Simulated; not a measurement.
**BCCD(T)/cc-pVDZ-DK (density fitting with def2-universal-jkfit, def2-TZVP-rifit for correlation) run of MgF2 (SMILES [F][Mg][F])**

What is the energy change on altering one bond length of MgF2 at BCCD(T)/cc-pVDZ-DK (density fitting with def2-universal-jkfit, def2-TZVP-rifit for correlation)? 

The results are computed with an electronic-structure code.

8 further runs of the same task are left out: 1 for a known fault of the program, 2 that didn't finish, 5 set aside as unsound or not needed.

**Experimental background.**

All the values below are compiled ones from reference works, and they serve as general checks rather than fine tests.

The standard enthalpy of formation of the gas from the elements is given as −723.5 kJ/mol [1]. An older compiled value, −182.9 kcal/mol at 298.15 K [2], is about 40 kJ/mol more negative. The first is the better reference, since it lies close to the modern value of about −174 kcal/mol and the second does not.

The mean Mg–F bond energy is listed as 131.3 kcal/mol [5]. This is half the energy of separating the molecule into atoms, not the energy needed to remove the first fluorine. It is also an old figure, some 8 kcal/mol above what modern thermochemistry gives.

The Mg–F bond length is 177 pm in the isolated molecule [6], an older value from electron diffraction at high temperature. It is suited only to a check to within a few picometres, and thermal motion makes it longer than the calculated equilibrium distance.

Two sets of vibrational frequencies refer to molecules held in a matrix. One, listed for a linear molecule, has the symmetric stretch at 550, the bend at 249 and the antisymmetric stretch at 842 cm⁻¹ [3]. The other, listed for a bent molecule, has 477, 240 and 840 cm⁻¹ [4]. The bent geometry, the 477 cm⁻¹ assignment and the assignment of the bend have all been disputed, so the antisymmetric stretch is the most useful of the three for comparison. Anharmonicity and the interaction with the matrix both tend to place its observed band below the harmonic frequency calculated for the free molecule.

Sources

[1] a printed reference work, on thermodynamic data and electrode potentials of magnesium compounds
[2] a printed reference work, on thermodynamic tables of gaseous halides and elements
[3] a printed reference work, on vibrational frequencies of triatomic metal halide molecules
[4] a printed reference work, on vibrational frequencies of triatomic metal halides
[5] a printed reference work, on polar covalence and bond energies of gaseous halides
[6] a printed reference work, on bonding and geometry of period 3 fluorides

The runs below aren't set against these values.

## 1. The system as given

MgF2: 3 atoms, total charge 0, spin state singlet. As SMILES, `[F][Mg][F]`. The shape is that of a PBE0-D4/def2-TZVP optimisation.

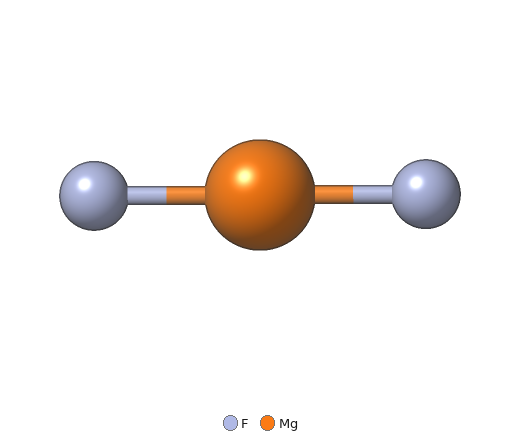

Viewed from a chosen angle; fluorine light blue, magnesium orange.

## 2. A single-point energy at BCCD(T)/cc-pVDZ-DK (density fitting with def2-universal-jkfit, def2-TZVP-rifit for correlation)

The input, input.yaml:

```yaml
crystal:
  periodic: [false, false, false]
  atoms:
    - {symbol: F, position_ang: [-1.414800, 0.734800, -0.700800]}
    - {symbol: Mg, position_ang: [-0.003600, -0.021600, -0.004400]}
    - {symbol: F, position_ang: [1.407500, -0.778000, 0.691900]}
basis:
  gaussian:
    orbitals: cc-pVDZ-DK.json
    fitting:
      mean_field: def2-universal-jkfit
      correlation: def2-TZVP-rifit.json
correlation:
  method: bccd_t
  frozen_orbitals: {F: 1, Mg: 1}
accuracy: high
hamiltonian:
  pseudopotentials:
    relativity: none
```

The basis set cc-pVDZ-DK is read from a file made from the Basis Set Exchange's data (not shown).

Command:

```bash
$ dft run input.yaml --threads 1 --pin off --max-ram 2610MiB --events-out events.jsonl --progress --plain --runs-dir runs
```

Standard output:

```text
Warning: RAYON_NUM_THREADS=1 ignored (pool sized by the plan → 1); use --threads N
Functional definition: HF
  name "HF"
  exchange = exact_x
  correlation = 0
266 factors; integrals over basis functions are off by at most 2.5e-1 eV
244 factors; integrals over basis functions are off by at most 2.7e-1 eV
mean field evaluation 1: about -10842.0312 eV, gradient 4.4e1 eV
mean field evaluation 2: about -10843.9545 eV, gradient 3.1e1 eV
mean field evaluation 4: about -10845.2351 eV, gradient 2.7e-1 eV
mean field evaluation 8: about -10843.9548 eV, gradient 3.1e1 eV
mean field -10845.23554682 eV, -398.5550551809 hartree, gradient 9.5e-9 eV, S^2 0.000000; 0 other end points of the search recorded, 0 dependent functions left out
3 core orbitals not correlated: weight in the atoms' cores, before any rotation towards them, 1.000 or more for the frozen orbitals, at most 0.000 for the correlated occupied ones
reference -10845.23554682 eV, -398.5550551809 hartree; 12, 12 occupied and 31, 31 virtual orbitals, 244 factors
second order -11.29366403 eV of doubles, -0.00000000 eV of singles
cycle   1  -11.04213387 eV  change    2.5e-1 eV  update   8.8e-2
cycle   2  -11.25671929 eV  change   -2.1e-1 eV  update   3.2e-2
cycle   3  -11.31708700 eV  change   -6.0e-2 eV  update   1.6e-2
cycle   4  -11.30729590 eV  change    9.8e-3 eV  update   4.0e-3
cycle   5  -11.30245534 eV  change    4.8e-3 eV  update   1.1e-3
cycle   6  -11.30210975 eV  change    3.5e-4 eV  update   3.9e-4
cycle   7  -11.30229032 eV  change   -1.8e-4 eV  update   1.4e-4
cycle   8  -11.30222551 eV  change    6.5e-5 eV  update   4.3e-5
cycle   9  -11.30221715 eV  change    8.4e-6 eV  update   1.9e-5
cycle  10  -11.30223470 eV  change   -1.8e-5 eV  update   5.5e-6
cycle  11  -11.30223151 eV  change    3.2e-6 eV  update   1.6e-6
cycle  12  -11.30223293 eV  change   -1.4e-6 eV  update   4.9e-7
cycle  13  -11.30223344 eV  change   -5.1e-7 eV  update   1.4e-7
cycle  14  -11.30223328 eV  change    1.6e-7 eV  update   4.8e-8
cycle  15  -11.30223332 eV  change   -3.9e-8 eV  update   2.3e-8
cycle  16  -11.30223325 eV  change    6.3e-8 eV  update   4.2e-8
cycle  17  -11.30223324 eV  change    1.1e-8 eV  update   1.1e-8
cycle  18  -11.30223324 eV  change    2.1e-9 eV  update   3.4e-9
cycle  19  -11.30223324 eV  change    1.2e-9 eV  update   1.1e-9
perturbative correction -0.18587904 eV, -0.0068309289 hartree
WARN: the results are in doubt because the basis set is contracted for relativity, which is off
Total energy: -10856.72365910 eV, -398.9772355204 hartree
In doubt: the basis set is contracted for relativity, which is off
```

Wall time 0.64 s (1 thread of INTEL XEON PLATINUM 8581C at 2.30GHz (Emerald Rapids), shared host); peak memory 0.13 GiB.

## 3. The distorted shape

input.yaml: that of step 2 with these lines changed.

```diff
@@ -3,4 +3,4 @@
   atoms:
-    - {symbol: F, position_ang: [-1.414800, 0.734800, -0.700800]}
-    - {symbol: Mg, position_ang: [-0.003600, -0.021600, -0.004400]}
+    - {symbol: F, position_ang: [-1.273680, 0.659154, -0.631165]}
+    - {symbol: Mg, position_ang: [0.137520, -0.097246, 0.065235]}
     - {symbol: F, position_ang: [1.407500, -0.778000, 0.691900]}
```

The basis set cc-pVDZ-DK is read from a file made from the Basis Set Exchange's data (not shown).

Command:

```bash
$ dft run input.yaml --threads 1 --pin off --max-ram 2610MiB --events-out events.jsonl --progress --plain --runs-dir runs
```

Standard output:

```text
Warning: RAYON_NUM_THREADS=1 ignored (pool sized by the plan → 1); use --threads N
[... 4 set-up lines as earlier in the session ...]
266 factors; integrals over basis functions are off by at most 2.5e-1 eV
244 factors; integrals over basis functions are off by at most 2.6e-1 eV
mean field evaluation 1: about -10841.5923 eV, gradient 4.4e1 eV
mean field evaluation 2: about -10843.5522 eV, gradient 3.0e1 eV
mean field evaluation 4: about -10844.7685 eV, gradient 3.8e-1 eV
mean field evaluation 8: about -10841.5925 eV, gradient 4.4e1 eV
mean field -10844.76925110 eV, -398.5379191293 hartree, gradient 7.7e-9 eV, S^2 0.000000; 0 other end points of the search recorded, 0 dependent functions left out
3 core orbitals not correlated: weight in the atoms' cores, before any rotation towards them, 1.000 or more for the frozen orbitals, at most 0.000 for the correlated occupied ones
reference -10844.76925110 eV, -398.5379191293 hartree; 12, 12 occupied and 31, 31 virtual orbitals, 244 factors
second order -11.20152996 eV of doubles, -0.00000000 eV of singles
cycle   1  -10.98678836 eV  change    2.1e-1 eV  update   8.3e-2
cycle   2  -11.18574054 eV  change   -2.0e-1 eV  update   2.8e-2
cycle   3  -11.24261034 eV  change   -5.7e-2 eV  update   1.4e-2
cycle   4  -11.23441878 eV  change    8.2e-3 eV  update   3.5e-3
cycle   5  -11.23013491 eV  change    4.3e-3 eV  update   1.0e-3
cycle   6  -11.22961329 eV  change    5.2e-4 eV  update   3.7e-4
cycle   7  -11.22980109 eV  change   -1.9e-4 eV  update   1.3e-4
cycle   8  -11.22974699 eV  change    5.4e-5 eV  update   4.2e-5
cycle   9  -11.22973741 eV  change    9.6e-6 eV  update   1.7e-5
cycle  10  -11.22975321 eV  change   -1.6e-5 eV  update   5.1e-6
cycle  11  -11.22975031 eV  change    2.9e-6 eV  update   1.6e-6
cycle  12  -11.22975122 eV  change   -9.1e-7 eV  update   5.4e-7
cycle  13  -11.22975177 eV  change   -5.4e-7 eV  update   1.8e-7
cycle  14  -11.22975162 eV  change    1.5e-7 eV  update   6.5e-8
cycle  15  -11.22975167 eV  change   -4.8e-8 eV  update   3.2e-8
cycle  16  -11.22975167 eV  change  -1.8e-10 eV  update   1.8e-8
cycle  17  -11.22975143 eV  change    2.3e-7 eV  update   4.2e-8
cycle  18  -11.22975143 eV  change    2.4e-9 eV  update   1.2e-8
cycle  19  -11.22975143 eV  change    5.2e-9 eV  update   3.7e-9
cycle  20  -11.22975142 eV  change    1.9e-9 eV  update   1.3e-9
perturbative correction -0.17350577 eV, -0.0063762195 hartree
WARN: the results are in doubt because the basis set is contracted for relativity, which is off
Total energy: -10856.17250830 eV, -398.9569811019 hartree
In doubt: the basis set is contracted for relativity, which is off
```

Wall time 0.66 s (1 thread of INTEL XEON PLATINUM 8581C at 2.30GHz (Emerald Rapids), shared host); peak memory 0.12 GiB.

## 4. What came out

At BCCD(T)/cc-pVDZ-DK (density fitting with def2-universal-jkfit, def2-TZVP-rifit for correlation), 3 core orbitals frozen:

```
                                                          quantity          value
                                         first shape: total energy  -398.97724 Eh
          first shape: correlation energy (3 core orbitals frozen)     -422.2 mEh
                                       first shape: (T) correction      -6.83 mEh
                                     distorted shape: total energy  -398.95698 Eh
      distorted shape: correlation energy (3 core orbitals frozen)     -419.1 mEh
                                   distorted shape: (T) correction      -6.38 mEh
energy change with the Mg2–F3 bond shortened from 1.746 to 1.571 Å       0.551 eV
```

What this shows: With the Mg2–F3 bond shortened from 1.746 to 1.571 Å the energy rises by 0.55 eV (12.7 kcal/mol). The first shape isn't relaxed at this level, so the change isn't measured from a minimum. The triples (first shape) make up 1.6 % of the correlation energy. The basis (first shape) was made for a relativistic Hamiltonian, but the run is non-relativistic. The triples (distorted shape) make up 1.5 % of the correlation energy. The basis (distorted shape) was made for a relativistic Hamiltonian, but the run is non-relativistic.
